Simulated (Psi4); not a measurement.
**CsCl (SMILES [Cl][Cs]) at TPSS/def2-TZVPP (core potential)**

Aim: the vertical ionisation energy of CsCl at TPSS/def2-TZVPP (core potential), from 2 runs. Input form: a Python script.

The results are computed with Psi4 1.11.

2 further runs of the same task are left out: 1 that didn't finish, 1 set aside as unsound or not needed.

**Experimental background.**

The equilibrium Cs–Cl distance is 2.9063 Å by microwave spectroscopy, a compiled value [2]; another compilation gives 2.91 Å [1], which is the same length to fewer decimals. Two compiled bond energies refer to the diatomic molecule: 435 kJ/mol [4], an older figure that later values slightly exceed, and 105 kcal/mol [5], which is about 4 kJ/mol higher. Separation into the ions Cs⁺ and Cl⁻ takes 4.870 eV, a compiled experimental De [3]. This is a different quantity from the energy needed to form neutral atoms, and it is larger by about 0.3 eV, because ionizing caesium costs more than chlorine returns on taking up the electron. The equilibrium distance and De both refer to the potential minimum and can be set directly beside a static calculation, whereas a dissociation energy counted from the vibrational ground state is smaller by the zero-point energy, roughly 0.01 eV.

The compiled electric dipole moments are 10.36 D [1], 10.42 D [7] and 10.5 D [6]. The last is an old value, slightly above the modern one of about 10.4 D. For the quadrupole coupling of the ³⁵Cl nucleus, a magnitude of 3 MHz is compiled [8]; this is a rough, old figure, and later measurements give a smaller coupling, so it indicates only that the coupling is weak and is no test of a calculated field gradient.

Sources

[1] a printed reference work, on dipole moments and bond data of small molecules
[2] a printed reference work, on bond lengths and angles of gas-phase inorganic molecules
[3] a printed reference work, on ionic bond model for alkali halide molecules
[4] a printed reference work, on melting points, boiling points and bond dissociation energies
[5] a printed reference work, on polar covalence and bond energies of gaseous halides
[6] a printed reference work, on ionic character and dipole moments of diatomics
[7] a printed reference work, on bond lengths and dipole moments of small molecules
[8] a printed reference work, on nuclear quadrupole coupling in diatomic halides

The runs below aren't set against these values.

**1. The structure to begin with**

CsCl: 2 atoms, total charge 0, spin state singlet. SMILES: `[Cl][Cs]`. The bond length is the measured one.

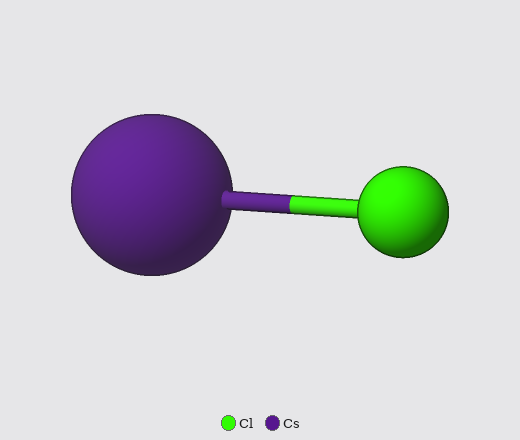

Viewed from a chosen angle; chlorine green, caesium purple.

**2. A single-point energy at TPSS/def2-TZVPP (core potential)**

Input file run.py:

```python
import psi4

psi4.set_memory(1600000000)
psi4.set_num_threads(1)
psi4.set_output_file('psi4.out', False)

geom = psi4.geometry("""
0 1
Cl
Cs 1 2.906272
symmetry c1
no_reorient
no_com
""")

psi4.set_options({
    'puream': True,
    'e_convergence': 1e-09,
    'd_convergence': 1e-08,
    'scf_type': 'pk',
    'dft_radial_points': 99,
    'dft_spherical_points': 590,
})

e_tot, wfn = psi4.energy('tpss/def2-TZVPP', molecule=geom, return_wfn=True)
psi4.oeprop(wfn, 'MULLIKEN_CHARGES', 'DIPOLE', 'WIBERG_LOWDIN_INDICES')
print(f'total energy {e_tot:.8f} hartree = {e_tot * 27.211386:.5f} eV')
```

Command:

```bash
$ python run.py
```

psi4.out:

```text
[...]
    !!!  WARNING: ECP capability is in beta. Please check occupations closely.  !!!
[...]
  Running in c1 symmetry.
[...]
  Nuclear repulsion =   27.858408721726676
[...]
  Multiplicity = 1
[...]
  Nalpha       = 13
  Nbeta        = 13
[...]
    Number of basis functions: 78
[...]
   @RKS iter   1:  -480.36245370797377   -4.46173e-01   6.38599e-03 DIIS/ADIIS
[...]
   @RKS iter  11:  -480.47951283107182   -1.53477e-12   2.12302e-09 DIIS
[...]
    Orbital Energies [Eh]
    ---------------------
    Doubly Occupied:
       1A   -100.849275     2A     -9.099988     3A     -6.872740
       4A     -6.872607     5A     -6.872607     6A     -0.997819
       7A     -0.615211     8A     -0.498610     9A     -0.498610
      10A     -0.486311    11A     -0.179917    12A     -0.176912
      13A     -0.176912
[...]
  @RKS Final Energy:  -480.47951283107182
   => Energetics <=
    Nuclear Repulsion Energy =             27.8584087217266756
    One-Electron Energy =                -726.7849037465839501
    Two-Electron Energy =                 250.0089275979634351
    DFT Exchange-Correlation Energy =     -31.5619454041778695
    Empirical Dispersion Energy =           0.0000000000000000
    VV10 Nonlocal Energy =                  0.0000000000000000
    Total Energy =                       -480.4795128310718155
[...]
 Multipole Moments:
 ------------------------------------------------------------------------------------
     Multipole            Electronic (a.u.)      Nuclear  (a.u.)        Total (a.u.)
 ------------------------------------------------------------------------------------
 L = 1.  Multiply by 2.5417464519 to convert [e a0] to [Debye]
 Dipole X            :         -0.0000001            0.0000000           -0.0000001
 Dipole Y            :          0.0000000            0.0000000            0.0000000
 Dipole Z            :         67.5324616          -63.6205596            3.9119020
 Magnitude           :                                                    3.9119020
[...]
  Mulliken Charges: (a.u.)
   Center  Symbol    Alpha    Beta     Spin     Total
       1    CL     8.85712  8.85712  0.00000 -0.71423
       2    CS     4.14288  4.14288  0.00000  0.71423
   Total alpha = 13.00000, Total beta = 13.00000, Total charge = -0.00000
  Wiberg Bond Indices using Orthogonal Lowdin Orbitals:
[...]
```

The script printed:

```text
total energy -480.47951283 hartree = -13074.51349 eV
```

Wall time 6.9 s (1 thread of Intel Xeon 6975P-C (Granite Rapids), shared host); peak memory 0.77 GiB.

**3. The doublet cation: energy and gradient at UTPSS/def2-TZVPP (core potential)**

Input file clcs.xyz:

```xyz
2
ClCs
Cl     0.000000     0.000000     0.000000
Cs     0.000000     0.000000     2.906272
```

Input file calc.py:

```python
import psi4

psi4.set_memory('1600 MB')
psi4.set_num_threads(1)
psi4.set_output_file('output.dat', False)

with open('clcs.xyz') as f:
    atoms = ''.join(f.readlines()[2:])
mol = psi4.geometry('1 2\n' + atoms + 'symmetry c1\nno_reorient\nno_com')

psi4.set_options({
    'basis': 'def2-TZVPP',
    'reference': 'uks',
    'puream': True,
    'e_convergence': 1e-09,
    'd_convergence': 1e-08,
    'scf_type': 'pk',
    'dft_radial_points': 99,
    'dft_spherical_points': 590,
    'maxiter': 200,
})

e_tot = psi4.gradient('tpss')
print('gradient / Eh bohr^-1')
print(e_tot.np.round(6))
```

Command:

```bash
$ python calc.py
```

output.dat:

```text
[...]
    !!!  WARNING: ECP capability is in beta. Please check occupations closely.  !!!
[...]
  Running in c1 symmetry.
[...]
  Nuclear repulsion =   27.858408721726665
[...]
  Multiplicity = 2
[...]
  Nalpha       = 13
  Nbeta        = 12
[...]
    Number of basis functions: 78
[...]
   @UKS iter   1:  -480.14233611060826   -2.26085e-01   3.38332e-03 DIIS/ADIIS
[...]
   @UKS iter  66:  -480.16399080245526   -2.27374e-12   4.61875e-09 DIIS
[...]
   @S^2 Observed:                7.537917222E-01
[...]
    Orbital Energies [Eh]
    ---------------------
    Alpha Occupied:
       1A   -101.221533     2A     -9.469338     3A     -7.258962
       4A     -7.236048     5A     -7.235859     6A     -1.181897
       7A     -0.973469     8A     -0.683721     9A     -0.679047
      10A     -0.677796    11A     -0.554389    12A     -0.497446
      13A     -0.493987
    Alpha Virtual:
      14A     -0.188283    15A     -0.142141    16A     -0.140503
      17A     -0.140492    18A     -0.137314    19A     -0.123441
      20A     -0.111747    21A     -0.109925    22A     -0.109555
      23A     -0.061359    24A     -0.053578    25A     -0.051736
[...]
  @UKS Final Energy:  -480.16399080245526
   => Energetics <=
    Nuclear Repulsion Energy =             27.8584087217266649
    One-Electron Energy =                -719.0646102725065703
    Two-Electron Energy =                 242.3409090113184732
    DFT Exchange-Correlation Energy =     -31.2986982629937458
    Empirical Dispersion Energy =           0.0000000000000000
    VV10 Nonlocal Energy =                  0.0000000000000000
    Total Energy =                       -480.1639908024552597
[...]
 Multipole Moments:
 ------------------------------------------------------------------------------------
     Multipole            Electronic (a.u.)      Nuclear  (a.u.)        Total (a.u.)
 ------------------------------------------------------------------------------------
 L = 1.  Multiply by 2.5417464519 to convert [e a0] to [Debye]
 Dipole X            :         -0.0000000            0.0000000           -0.0000000
 Dipole Y            :          0.0000000            0.0000000            0.0000000
 Dipole Z            :        -44.4580674           49.4285231            4.9704558
 Magnitude           :                                                    4.9704558
[...]
  -Total Gradient:
     Atom            X                  Y                   Z
    ------   -----------------  -----------------  -----------------
       1        0.000000000075    -0.000000000000     0.034139378897
       2       -0.000000000075     0.000000000000    -0.034136712118
[...]
```

On the terminal:

```text
gradient / Eh bohr^-1
[[ 0.       -0.        0.034139]
 [-0.        0.       -0.034137]]
```

It took 41 s on 1 thread of Intel Xeon 6975P-C (Granite Rapids), shared host; peak memory 0.78 GiB.

**4. Outcome**

At TPSS/def2-TZVPP (core potential):

| quantity | value |
| --- | --- |
| singlet CsCl: total energy | -480.47951 Eh |
| singlet CsCl: dipole moment | 9.94 D |
| singlet CsCl: HOMO energy | -4.81 eV |
| singlet CsCl: LUMO energy | -1.43 eV |
| singlet CsCl: HOMO–LUMO gap | 3.38 eV |
| doublet cation: total energy | -480.16399 Eh |
| doublet cation: HOMO energy (highest over α and β) | -13.08 eV |
| doublet cation: LUMO energy (lowest over α and β) | -12.44 eV |
| doublet cation: ⟨S²⟩ | 0.754 |
| doublet cation: largest force on an atom | 1.756 eV/Å |
| vertical ionisation energy (to the doublet cation) | 8.586 eV |

In words: Removing an electron at fixed nuclei costs 8.59 eV (198 kcal/mol). The negative HOMO energy of the first species, 4.81 eV, lies 3.77 eV below that difference.
